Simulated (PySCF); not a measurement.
# FCI/STO-3G (functionals set, moving atoms (1, 3, 4)) run of AsH3 (arsine)

Wanted: the energy along one coordinate of AsH3 (arsine). The job is set up through a Python script.

Program for the calculation: PySCF 2.14.0.

**Experimental background.**

The values below, all compiled in reference works, refer to gaseous AsH₃ unless AsD₃ is named. The equilibrium As–H distance from microwave and infrared spectroscopy is 1.511 Å, with an equilibrium H–As–H angle of 92.1° [7]; this geometry is the direct counterpart of an optimised structure. Other compiled distances are 152 pm [6] and 1.5192 ± 0.002 Å, the latter being the lower end of a reported range [5]. Other values for the angle are 91.8° [8] and 91.6° [9]. A rotational constant of 3.723 cm⁻¹ is also listed [15], but it is an old value and lies below the usual B₀, near 3.75 cm⁻¹. The dipole moment is given as 0.22 D [13], which agrees with the usual value, and as 0.20 D [14], which is slightly low. The ⁷⁵As quadrupole coupling constant e²Qq is −160.1 ± 0.4 MHz in AsH₃ and −165.9 ± 0.4 MHz in AsD₃ [13]. Both are old values, and later work on AsH₃ gives a magnitude larger by roughly 2 to 3 MHz, well outside the quoted uncertainty.

The fundamentals of AsH₃ are listed as ν₁ = 2116, ν₂ = 905, ν₃ = 2123 and ν₄ = 1003 cm⁻¹ [13]. A second set, from infrared and Raman spectra of the gas, has ν₁ = 2122, ν₂ = 906 and ν₄ = 1005 cm⁻¹ [12]. For ν₁ the lower value is the closer to modern work, while both values of ν₄ are a few cm⁻¹ too high. For AsD₃ the fundamentals are ν₁ = 1523, ν₂ = 660, ν₃ = 1529 and ν₄ = 714 cm⁻¹ [13]. Anharmonicity matters most for the stretches: harmonic frequencies should lie above the observed ones by roughly 90 cm⁻¹ in AsH₃ and by about half as much in AsD₃. Ultraviolet photoelectron spectroscopy gives two sets of energies for ionisation from the 2a₁ orbital, which leaves the ion in its ²A₁ state. The adiabatic values are 9.89 ± 0.01 and 10.06 ± 0.03 eV, and the vertical ones 10.51 ± 0.01 and 10.58 ± 0.02 eV [11]. The adiabatic pair thus differs by 0.17 eV, far more than the stated uncertainties. For the ²E ion state the adiabatic and vertical energies are 11.9 ± 0.1 and 12.9 ± 0.1 eV [11]. The ultraviolet absorption of the neutral molecule has a maximum at 183 nm [10]. The enthalpy of formation from the elements at 298 K is 15.88 kcal/mol [1], also given as 15.9 kcal/mol [2]; at 0 K it is 17.70 kcal/mol [3]. The standard molar entropy at 298.15 K is 222.78 J/(mol K) [4]. The dissociation energy of the H₂As–H bond is listed as 319.2 kJ/mol [10], which is best read as a bond enthalpy near room temperature. A static well depth would be higher by roughly 20 kJ/mol, mainly because zero-point energy is lost when the bond breaks.

Sources

[1] a printed reference work, on standard thermochemical properties of inorganic compounds
[2] a printed reference work, on standard thermodynamic properties of elements and inorganic compounds
[3] a printed reference work, on standard thermochemical data for arsenic and barium compounds
[4] a printed reference work, on thermodynamic functions of common elements and compounds
[5] a printed reference work, on bonding and structure of organoarsenic and organoantimony compounds
[6] a printed reference work, on bonding and hybridisation in main-group hydrides
[7] a printed reference work, on gas-phase structures of small inorganic molecules
[8] a printed reference work, on bond lengths and angles of gas-phase molecules
[9] a printed reference work, on XH stretching frequencies of simple hydrides
[10] a printed reference work, on structure and properties of AH3 type molecules
[11] a printed reference work, on ultraviolet photoelectron ionization energies of small molecules
[12] a printed reference work, on spectroscopy and analysis of organoarsenic and related compounds
[13] a printed reference work, on properties of arsenic, antimony and bismuth trihydrides
[14] a printed reference work, on dipole moments and liquid properties of inorganic substances
[15] a printed reference work, on rotational constants and geometries of four-atomic molecules

The runs below aren't set against these values.

### Step 1. Starting point

AsH3: 4 atoms, total charge 0, spin state singlet. SMILES: `[AsH3]`. The coordinates come from a PBE0-D4/def2-TZVP relaxation.

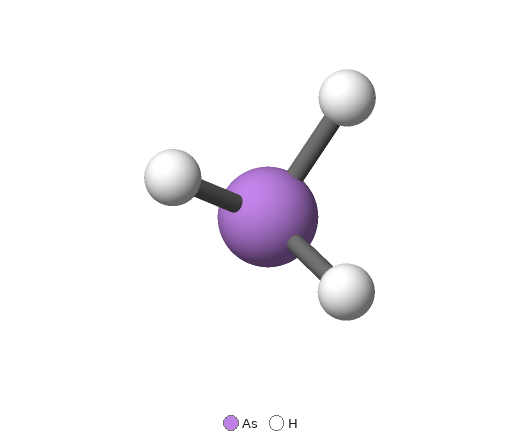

Viewed from a chosen angle; arsenic purple, hydrogen white.

### Step 2. The energy along one coordinate at FCI/STO-3G (functionals set, moving atoms (1, 3, 4))

Input file stretch.py:

```python
import numpy as np
from pyscf import cc, dft, gto, mcscf, mp, scf

symbols = ["As", "H", "H", "H"]
xyz = np.array([
    [-0.215800, 0.487600, -0.346000],
    [0.349900, 0.630300, 1.059400],
    [-1.068000, -0.705500, 0.061100],
    [0.933900, -0.412500, -0.774500],
])
i, j, moving = 1, 0, [0, 2, 3]
u = (xyz[j] - xyz[i]) / np.linalg.norm(xyz[j] - xyz[i])
r0 = np.linalg.norm(xyz[j] - xyz[i])
functionals = {"M06-L": "m06l", "r2SCAN": "r2scan", "PBE": "pbe"}

def stable(mf, dm=None):
    for _ in range(4):
        mf.kernel(dm)
        if not mf.converged:
            mf = mf.newton().run(mf.mo_coeff, mf.mo_occ).undo_soscf()
        mo, _, ok, _ = mf.stability(return_status=True)
        if ok:
            break
        dm = mf.make_rdm1(mo, mf.mo_occ)
    return mf

def value(obj):
    return obj.e_tot if obj.converged else float("nan")

def exact(mf):
    ci = mcscf.CASCI(mf, 12, (9, 9))
    ci.fix_spin_(ss=0)
    ci.fcisolver.max_cycle = 200
    return ci.kernel()[0], 0.0

cols = ["RHF", "UHF", "MP2", "CCSD", "CCSD(T)", "UMP2", "UCCSD", "UCCSD(T)", "M06-L", "r2SCAN", "PBE", "FCI"]
rows, s2, dw = [], [], []
dm_r = None
distances = [1.2934, 1.5217, 1.826, 1.9782, 2.2825, 2.4347, 3.0434]
for r in distances:
    x = xyz.copy()
    x[moving] += (r - r0) * u
    mol = gto.M(atom=list(zip(symbols, x)), basis="sto-3g", charge=0, spin=0, verbose=0)
    rhf = scf.RHF(mol).set(conv_tol=1e-10, max_cycle=200)
    rhf.kernel(dm_r)
    if not rhf.converged:
        rhf = rhf.newton().run(rhf.mo_coeff, rhf.mo_occ)
    dm_r = rhf.make_rdm1()
    uhf = stable(scf.UHF(mol).set(conv_tol=1e-9, max_cycle=200))
    e = [value(rhf), value(uhf)]
    for ref in (rhf, uhf):
        c = cc.CCSD(ref, frozen=9).set(max_cycle=120).run()
        e += [mp.MP2(ref, frozen=9).run().e_tot, value(c), c.e_tot + c.ccsd_t() if c.converged else float("nan")]
    for xc in functionals.values():
        e.append(value(stable(dft.UKS(mol, xc=xc).set(conv_tol=1e-8, max_cycle=80), uhf.make_rdm1())))
    e_ref, w = exact(rhf)
    rows.append(e + [e_ref])
    s2.append(uhf.spin_square()[0])
    dw.append(w)
    print(f"r = {r:.4f} A  " + "  ".join(f"{k} {v:.6f}" for k, v in zip(cols, rows[-1])) + f"  <S^2>(UHF) {s2[-1]:.3f}", flush=True)
rows = np.array(rows)
print("\nenergies relative to r = 1.5217 A, kJ/mol")
print("r/A    " + "".join(f"{k:>10s}" for k in cols))
for r, row in zip(distances, rows):
    print(f"{r:<7.3f}" + "".join(f"{v:10.2f}" for v in (row - rows[1]) * 2625.49964))
print("\nnon-parallelity error against FCI, kJ/mol")
for k, d in zip(cols[:-1], (rows[:, :-1] - rows[:, -1:]).T * 2625.49964):
    print(f"{k:>10s} {np.nanmax(d) - np.nanmin(d):10.3f}")
```

Launch:

```console
$ python stretch.py
```

Log:

```text
r = 1.2934 A  RHF -2210.993961  UHF -2210.993961  MP2 -2211.030491  CCSD -2211.048635  CCSD(T) -2211.048748  UMP2 -2211.030491  UCCSD -2211.048635  UCCSD(T) -2211.048748  M06-L -2212.423003  r2SCAN -2212.433752  PBE -2211.943893  FCI -2211.048788  <S^2>(UHF) 0.000
r = 1.5217 A  RHF -2211.007989  UHF -2211.007989  MP2 -2211.047701  CCSD -2211.068372  CCSD(T) -2211.068498  UMP2 -2211.047701  UCCSD -2211.068372  UCCSD(T) -2211.068498  M06-L -2212.437396  r2SCAN -2212.447613  PBE -2211.958847  FCI -2211.068545  <S^2>(UHF) 0.000
r = 1.8260 A  RHF -2210.964473  UHF -2210.964473  MP2 -2211.011282  CCSD -2211.038286  CCSD(T) -2211.038449  UMP2 -2211.011282  UCCSD -2211.038286  UCCSD(T) -2211.038449  M06-L -2212.403268  r2SCAN -2212.413733  PBE -2211.927825  FCI -2211.038502  <S^2>(UHF) 0.000
r = 1.9782 A  RHF -2210.931565  UHF -2210.932716  MP2 -2210.983337  CCSD -2211.015247  CCSD(T) -2211.015436  UMP2 -2210.976725  UCCSD -2211.015170  UCCSD(T) -2211.015415  M06-L -2212.377441  r2SCAN -2212.388172  PBE -2211.903879  FCI -2211.015485  <S^2>(UHF) 0.166
r = 2.2825 A  RHF -2210.861096  UHF -2210.897165  MP2 -2210.926185  CCSD -2210.971918  CCSD(T) -2210.972171  UMP2 -2210.927279  UCCSD -2210.971164  UCCSD(T) -2210.971735  M06-L -2212.323871  r2SCAN -2212.334917  PBE -2211.853692  FCI -2210.972171  <S^2>(UHF) 0.707
r = 2.4347 A  RHF -2210.827435  UHF -2210.889021  MP2 -2210.901079  CCSD -2210.955262  CCSD(T) -2210.955547  UMP2 -2210.917334  UCCSD -2210.954115  UCCSD(T) -2210.954824  M06-L -2212.299373  r2SCAN -2212.313573  PBE -2211.830452  FCI -2210.955490  <S^2>(UHF) 0.828
r = 3.0434 A  RHF -2210.722651  UHF -2210.877925  MP2 -2210.843719  CCSD -2210.923964  CCSD(T) -2210.924324  UMP2 -2210.904778  UCCSD -2210.922191  UCCSD(T) -2210.922681  M06-L -2212.262230  r2SCAN -2212.280744  PBE -2211.789319  FCI -2210.923929  <S^2>(UHF) 0.987

energies relative to r = 1.5217 A, kJ/mol
r/A           RHF       UHF       MP2      CCSD   CCSD(T)      UMP2     UCCSD  UCCSD(T)     M06-L    r2SCAN       PBE       FCI
1.293       36.83     36.83     45.18     51.82     51.85     45.18     51.82     51.85     37.79     36.39     39.26     51.87
1.522        0.00      0.00      0.00      0.00      0.00      0.00      0.00      0.00      0.00      0.00      0.00      0.00
1.826      114.25    114.25     95.62     78.99     78.89     95.62     78.99     78.89     89.60     88.95     81.45     78.88
1.978      200.65    197.63    168.99    139.48    139.32    186.35    139.68    139.37    157.41    156.06    144.32    139.31
2.283      385.67    290.97    319.04    253.24    252.91    316.17    255.22    254.05    298.06    295.88    276.08    253.03
2.435      474.04    312.35    384.95    296.97    296.55    342.28    299.98    298.45    362.38    351.92    337.10    296.82
3.043      749.15    341.48    535.55    379.14    378.53    375.24    383.80    382.84    459.90    438.12    445.09    379.69

non-parallelity error against FCI, kJ/mol
       RHF    384.505
       UHF     96.527
       MP2    162.550
      CCSD      0.756
   CCSD(T)      1.175
      UMP2     69.824
     UCCSD      4.162
  UCCSD(T)      3.170
     M06-L     94.290
    r2SCAN     73.905
       PBE     78.015
```

It took 2.3 min on 1 thread of Arm Neoverse V1, shared host; peak memory 0.28 GiB.

Energies in eV from each method's first point:

| distance (Å) | RHF | UHF | MP2 | CCSD | CCSD(T) | UMP2 | UCCSD | UCCSD(T) | M06-L | r2SCAN | PBE | FCI |
| --- | --- | --- | --- | --- | --- | --- | --- | --- | --- | --- | --- | --- |
| 1.293 | 0.00 | 0.00 | 0.00 | 0.00 | 0.00 | 0.00 | 0.00 | 0.00 | 0.00 | 0.00 | 0.00 | 0.00 |
| 1.522 | -0.38 | -0.38 | -0.47 | -0.54 | -0.54 | -0.47 | -0.54 | -0.54 | -0.39 | -0.38 | -0.41 | -0.54 |
| 1.826 | 0.80 | 0.80 | 0.52 | 0.28 | 0.28 | 0.52 | 0.28 | 0.28 | 0.54 | 0.54 | 0.44 | 0.28 |
| 1.978 | 1.70 | 1.67 | 1.28 | 0.91 | 0.91 | 1.46 | 0.91 | 0.91 | 1.24 | 1.24 | 1.09 | 0.91 |
| 2.283 | 3.62 | 2.63 | 2.84 | 2.09 | 2.08 | 2.81 | 2.11 | 2.10 | 2.70 | 2.69 | 2.45 | 2.08 |
| 2.435 | 4.53 | 2.86 | 3.52 | 2.54 | 2.54 | 3.08 | 2.57 | 2.56 | 3.36 | 3.27 | 3.09 | 2.54 |
| 3.043 | 7.38 | 3.16 | 5.08 | 3.39 | 3.39 | 3.42 | 3.44 | 3.43 | 4.37 | 4.16 | 4.21 | 3.40 |

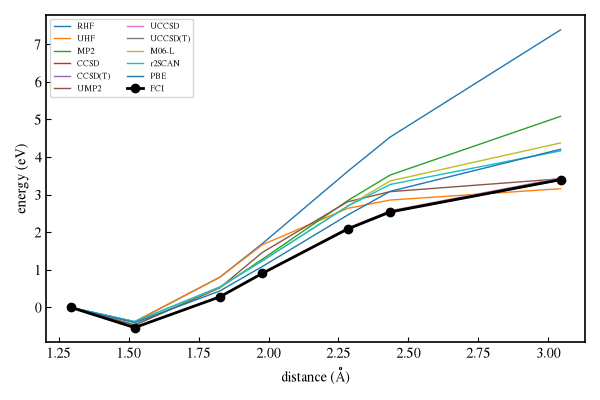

The curves of all methods.
